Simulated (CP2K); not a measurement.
# Cu2 (SMILES [Cu][Cu]): PM6

What is the energy change on altering one bond length of Cu2 at PM6? 

The results are computed with CP2K 2026.2.

2 further runs of the same task are left out: 1 that didn't finish, 1 set aside as unsound or not needed.

**Experimental background.**

The values below describe the free Cu₂ molecule and are all taken from reference works. The spectroscopic constants refer to its ¹Σg⁺ ground state.

Supersonic beam spectroscopy, applied to dimers in a jet, gives a first ionisation potential of 7.894 ± 0.015 eV [2]. A second compilation lists 7.90 eV [1], the same within that uncertainty. The jet work also gives a harmonic stretching frequency of 266.1 cm⁻¹ [2]. Compiled spectroscopic data put ωe at 266.4 cm⁻¹ [6], while another value from gas-phase spectroscopy is 264.55 cm⁻¹ [3]. These three frequencies span just under 2 cm⁻¹.

Optical spectroscopy of the gas-phase dimer gives an equilibrium bond length of 2.220 Å [2]. A compiled distance of 4.19 a.u. [7] agrees with this to within 0.01 Å. Another compilation has 2.21 Å [6], slightly below the usual 2.22 Å and possibly truncated, so 2.220 Å is the better reference.

High-temperature mass spectrometry gives a dissociation energy D₀ of 2.04 eV, corrected to 0 K with partition functions [3]. Compiled bond energies of 46 kcal/mol [4] and 45 ± 2 kcal/mol [5] correspond to about 2.0 eV, and the mass-spectrometric result lies right at the upper limit of the range quoted for the latter. A well depth Dₑ calculated with fixed nuclei should be compared with D₀ only after subtracting the zero-point energy of the stretch, about 0.02 eV.

Thermochemical tables give a standard enthalpy of formation of 484.2 kJ/mol for the gaseous dimer [8]. This is measured from solid copper, so it combines the cost of vaporising two atoms with the energy regained when they bind, and is not itself a bond energy.

Sources

[1] a printed reference work, on ionic radii, ionisation potentials and electron affinities
[2] a printed reference work, on bond lengths and energies of transition metal dimers
[3] a printed reference work, on spectroscopic constants of transition-metal dimer molecules
[4] a printed reference work, on lone pairs, electronegativity and diatomic bond energies
[5] a printed reference work, on relativistic effects in heavy metal hydrides and dimers
[6] a printed reference work, on molecular orbitals and spectroscopic parameters of dimers
[7] a printed reference work, on real-space finite-difference calculations of diatomic molecules
[8] a printed reference work, on standard thermodynamic properties of inorganic substances

The runs below aren't set against these values.

## Step 1: The molecule

Cu2 has 2 atoms, charge 0, and is taken as a singlet. SMILES: `[Cu][Cu]`. Geometry: the measured bond length.

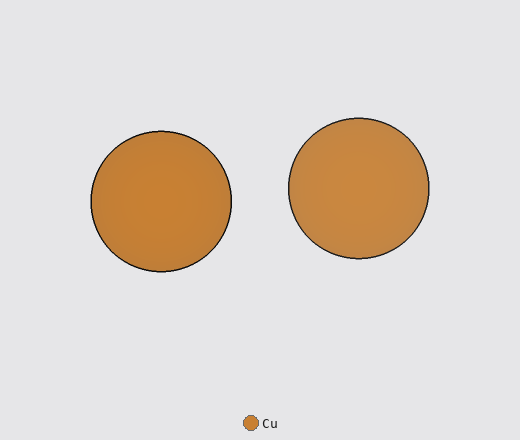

Viewed from a chosen angle; copper orange.

## Step 2: The energy at PM6

calc.inp reads:

```
&GLOBAL
  PROJECT_NAME calc
  RUN_TYPE ENERGY
  PRINT_LEVEL MEDIUM
&END

&FORCE_EVAL
  METHOD Quickstep
  &DFT
    CHARGE 0
    MULTIPLICITY 1
    &QS
      METHOD PM6
      EPS_DEFAULT 1.0E-10
      &SE
        &COULOMB
          CUTOFF [angstrom] 50
          RC_RANGE [angstrom] 0
        &END
        &EXCHANGE
          CUTOFF [angstrom] 50
          RC_RANGE [angstrom] 0
        &END
      &END
    &END
    &POISSON
      PERIODIC NONE
      POISSON_SOLVER ANALYTIC
    &END
    &SCF
      SCF_GUESS ATOMIC
      EPS_SCF 1.0E-06
      MAX_SCF 80
      ADDED_MOS 2
      &DIAGONALIZATION
        ALGORITHM STANDARD
      &END
      &MIXING
        METHOD DIRECT_P_MIXING
        ALPHA 0.4
      &END
      &SMEAR ON
        METHOD FERMI_DIRAC
        ELECTRONIC_TEMPERATURE [K] 300
      &END
    &END
    &PRINT
      &MOMENTS
        PERIODIC F
        REFERENCE COM
        MAX_MOMENT 1
      &END
      &MO ON
        ENERGIES T
        OCCUPATION_NUMBERS T
        NDIGITS 6
        &EACH
          QS_SCF 0
        &END
        ADD_LAST NUMERIC
      &END
      &HIRSHFELD OFF
      &END
    &END
  &END
  ! structure
  &SUBSYS
    &CELL
      ABC [angstrom] 10 10 12.2
      PERIODIC NONE
    &END
    &COORD
      Cu     0.000000     0.000000     0.000000
      Cu     0.000000     0.000000     2.219700
    &END
    &TOPOLOGY
      &CENTER_COORDINATES
      &END
    &END
  &END
&END
```

Launch:

```bash
$ OMP_NUM_THREADS=1 cp2k.psmp -i calc.inp > calc.out 2>&1
```

Log (excerpt; [...] marks lines left out):

```text
CP2K| version string:                                       CP2K version 2026.2
[...]
 GLOBAL| Method name                                                        CP2K
[...]
 GLOBAL| Run type                                                         ENERGY
[...]
                             - Atoms:                                          2
[...]
                             - Spherical basis functions:                     18
[...]
 Number of electrons:                                                         22
[...]
     1 P_Mix/Diag. 0.40E+00    0.0     0.98684176       -47.5936579245 -4.76E+01
[...]
    10 DIIS/Diag.  0.42E-07    0.0     8.7751E-09       -48.3921815118 -1.69E-08
  *** SCF run converged in    10 steps ***
  Core-core repulsion energy [eV]:                            667.71358422015498
  Core Hamiltonian energy [eV]:                             -2410.64742445267484
  Two-electron integral energy [eV]:                          852.23122691940478
  Electronic energy [eV]:                                   -1984.53181099297240
  Electronic entropic energy:                                  -0.00000000000000
  Fermi energy:                                                 0.09875075034707
  Total energy [eV]:                                        -1316.81822677281752
  Atomic reference energy [eV]:                              1320.18951570374293
  Heat of formation [kcal/mol]:                                77.74377580638463
[...]
 SE_DIPOLE| Moment [Debye]         -0.00000000       0.00000000      -0.00000000
 SE_DIPOLE| Derivative [a.u.]       0.00000000       0.00000000       0.00000000
 ENERGY| Total FORCE_EVAL ( QS ) energy [hartree]            -48.392181511766225
[...]
```

Wall time 0.22 s (1 thread of Arm Neoverse V2, shared host).

## Step 3: The distorted shape at the same level

molecule.inp reads:

```
&GLOBAL
    PROJECT_NAME molecule
    RUN_TYPE ENERGY
    PRINT_LEVEL MEDIUM
&END

&FORCE_EVAL
    METHOD Quickstep
    &DFT
        &QS
            METHOD PM6
            EPS_DEFAULT 1.0E-10
            &SE
                &COULOMB
                    CUTOFF [angstrom] 50
                    RC_RANGE [angstrom] 0
                &END
                &EXCHANGE
                    CUTOFF [angstrom] 50
                    RC_RANGE [angstrom] 0
                &END
            &END
        &END
        &POISSON
            PERIODIC NONE
            POISSON_SOLVER ANALYTIC
        &END
        &SCF
            SCF_GUESS ATOMIC
            EPS_SCF 1.0E-06
            MAX_SCF 80
            ADDED_MOS 2
            &DIAGONALIZATION
                ALGORITHM STANDARD
            &END
            &MIXING
                METHOD DIRECT_P_MIXING
                ALPHA 0.4
            &END
            &SMEAR ON
                METHOD FERMI_DIRAC
                ELECTRONIC_TEMPERATURE [K] 300
            &END
        &END
        &PRINT
            &MOMENTS
                PERIODIC F
                REFERENCE COM
                MAX_MOMENT 1
            &END
            &MO ON
                ENERGIES T
                OCCUPATION_NUMBERS T
                NDIGITS 6
                &EACH
                    QS_SCF 0
                &END
                ADD_LAST NUMERIC
            &END
            &HIRSHFELD OFF
            &END
        &END
    &END
    &SUBSYS
        &CELL
            ABC 10 10 13.6
            PERIODIC NONE
        &END
        &COORD
            Cu     0.000000     0.000000    -1.331800
            Cu     0.000000     0.000000     2.219700
        &END
        &TOPOLOGY
            &CENTER_COORDINATES
            &END
        &END
    &END
&END
```

Launch:

```bash
$ OMP_NUM_THREADS=1 cp2k.psmp -i molecule.inp -o molecule.out
```

Log (excerpt; [...] marks lines left out):

```text
CP2K| version string:                                       CP2K version 2026.2
[...]
 GLOBAL| Method name                                                        CP2K
[...]
 GLOBAL| Run type                                                         ENERGY
[...]
                             - Atoms:                                          2
[...]
                             - Spherical basis functions:                     18
[...]
 Number of electrons:                                                         22
[...]
     1 P_Mix/Diag. 0.40E+00    0.0     0.99876020       -47.6663348512 -4.77E+01
[...]
    11 DIIS/Diag.  0.18E-07    0.0     0.00000001       -48.2092709481 -1.12E-10
  *** SCF run converged in    11 steps ***
  Core-core repulsion energy [eV]:                            457.00307822313147
  Core Hamiltonian energy [eV]:                             -2404.78772863745189
  Two-electron integral energy [eV]:                         1271.88734640336588
  Electronic energy [eV]:                                   -1768.84405543576872
  Electronic entropic energy:                                  -0.00000000000000
  Fermi energy:                                                -0.04380292002188
  Total energy [eV]:                                        -1311.84097721263743
  Atomic reference energy [eV]:                              1320.18951570374293
  Heat of formation [kcal/mol]:                               192.52188645406414
[...]
 SE_DIPOLE| Moment [Debye]          0.00000000      -0.00000000       0.00000000
 SE_DIPOLE| Derivative [a.u.]       0.00000000       0.00000000       0.00000000
 ENERGY| Total FORCE_EVAL ( QS ) energy [hartree]            -48.209270948069154
[...]
```

Run time: 0.22 s. Hardware: 1 thread of Arm Neoverse V2, shared host.

## Step 4: Results

Level: PM6.

```
                                                           quantity           value
                                          first shape: total energy    -48.39218 Eh
                                         first shape: dipole moment          0.00 D
                                           first shape: HOMO energy        -9.38 eV
                                           first shape: LUMO energy         3.58 eV
                                         first shape: HOMO–LUMO gap        12.97 eV
                                     first shape: heat of formation   77.7 kcal/mol
                                      distorted shape: total energy    -48.20927 Eh
                                     distorted shape: dipole moment          0.00 D
                                       distorted shape: HOMO energy        -6.02 eV
                                       distorted shape: LUMO energy        -0.30 eV
                                     distorted shape: HOMO–LUMO gap         5.72 eV
                                 distorted shape: heat of formation  192.5 kcal/mol
energy change with the Cu1–Cu2 bond stretched from 2.220 to 3.551 Å        4.977 eV
```

In words: With the Cu1–Cu2 bond stretched from 2.220 to 3.551 Å the energy rises by 4.98 eV (115 kcal/mol). The first shape isn't relaxed at this level, so the change isn't measured from a minimum. A restricted reference can't describe the breaking bond well at this length.
